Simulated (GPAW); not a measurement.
# UC09-vdW/plane waves (scalar-relativistic datasets, plane-wave cutoff 600 eV, stop tolerance 0.02 eV) run of SiH (SMILES [SiH])

Aim: a convergence series of SiH. Input form: an ASE script.

Program for the calculation: GPAW 26.7.0.

9 further runs of the same task are left out: 2 for a known fault of the program, 4 that didn't finish, 3 set aside as unsound or not needed.

**What is known from experiment.**

Silylidyne, SiH: measured properties of the free radical

All values refer to the gas-phase diatomic molecule and, apart from the plasma measurement, describe its ground state. All are taken from reference works.

Electronic spectroscopy gives the rotational constant of the X ²Π state, B_e = 7.500 cm⁻¹ [5]. For ²⁸SiH this constant corresponds to the compiled bond lengths, which are 1.520 Å [2] and 1.521 Å [3].

For the vibration, molecular spectroscopy gives a harmonic wavenumber ω_e of 2045 cm⁻¹ for ²⁸SiH [4], while another compilation has 2041.8 cm⁻¹ [2]. Both are harmonic constants, so they compare directly with a calculated harmonic frequency and not with an anharmonic fundamental.

Laser-induced fluorescence detects the radical in silane or disilane plasmas, where it is excited from X ²Π to A ²Δ at 413 nm [6]. This corresponds to a photon energy of about 3.0 eV.

The compiled dissociation energy D₀ is 3.06 eV [4]. It is counted from the lowest vibrational level, so a well depth calculated without zero-point energy should be larger by roughly 0.13 eV, which far exceeds the last digit quoted.

Compiled thermochemical data give an enthalpy of formation from the elements of 376.6 ± 8.4 kJ/mol at 298 K [1]. That uncertainty, nearly 0.1 eV, limits how closely the value can test a calculated energy.

Sources

[1] a printed reference work, on enthalpies of formation of free radicals
[2] a printed reference work, on ab initio calculations of small molecule properties
[3] a printed reference work, on bond force constants and lengths of diatomic molecules
[4] a printed reference work, on spectroscopic constants of diatomic molecules
[5] a printed reference work, on spectroscopic constants of diatomic molecules
[6] a printed reference work, on laser-induced fluorescence detection of plasma species

The runs below aren't set against these values.

## Step 1: Starting point

SiH has 2 atoms, charge 0, and is taken as a doublet. SMILES: `[SiH]`. Geometry: relaxed at GFN2-xTB.

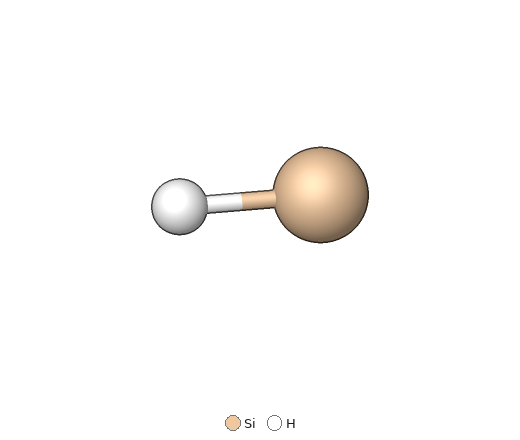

The structure, seen from a chosen angle (silicon light orange, hydrogen white).

## Step 2: A convergence series at UC09-vdW/plane waves (scalar-relativistic datasets, plane-wave cutoff 600 eV, stop tolerance 0.02 eV)

Input file HSi_conv.py:

```python
import numpy as np
from ase.io.zmatrix import parse_zmatrix
from ase.units import Debye
from gpaw import GPAW, PW

atoms = parse_zmatrix("""
Si
H 1 1.51656
""")
atoms.set_initial_magnetic_moments([1 / len(atoms)] * len(atoms))

energies, dipoles, levels = [], [], []
for vacuum in [2.0, 2.5, 3.0, 3.5, 4.0, 5.0]:
    atoms.center(vacuum=vacuum)
    dft = GPAW(mode=PW(600),
               xc={'name': 'C09-vdW', 'backend': 'libvdwxc'},
               occupations={'name': 'fermi-dirac', 'width': 0.0, 'fixmagmom': True},
               maxiter=120,
               symmetry='off',
               txt=None)
    atoms.calc = dft
    energies.append(atoms.get_potential_energy())
    dipoles.append(np.linalg.norm(atoms.get_dipole_moment()) / Debye)
    levels.append(dft.get_homo_lumo())
    print(f'vacuum = {vacuum}: E = {energies[-1]:.4f} eV, dipole = {dipoles[-1]:.3f} D, HOMO = {levels[-1][0]:.3f} eV, {dft.get_number_of_iterations()} iterations')
    settled = len(levels) > 1 and abs(levels[-1][0] - levels[-2][0]) < 0.02
    if settled:
        print(f'HOMO settled to 0.02 eV at vacuum = {vacuum}')
        break
else:
    print('Not settled within the values tried')
```

Run with:

```bash
$ python3 HSi_conv.py
```

The program printed:

```text
vacuum = 2.0: E = 2.8670 eV, dipole = 0.315 D, HOMO = -0.611 eV, 15 iterations
vacuum = 2.5: E = 3.0177 eV, dipole = 0.044 D, HOMO = -2.609 eV, 15 iterations
vacuum = 3.0: E = 2.9739 eV, dipole = 0.109 D, HOMO = -3.430 eV, 17 iterations
vacuum = 3.5: E = 2.9463 eV, dipole = 0.115 D, HOMO = -3.814 eV, 11 iterations
vacuum = 4.0: E = 2.9243 eV, dipole = 0.111 D, HOMO = -4.040 eV, 24 iterations
vacuum = 5.0: E = 2.9165 eV, dipole = 0.108 D, HOMO = -4.241 eV, 24 iterations
Not settled within the values tried
```

Wall time 3.7 min (1 thread of Arm Neoverse V1, shared host); peak memory 1.8 GiB.
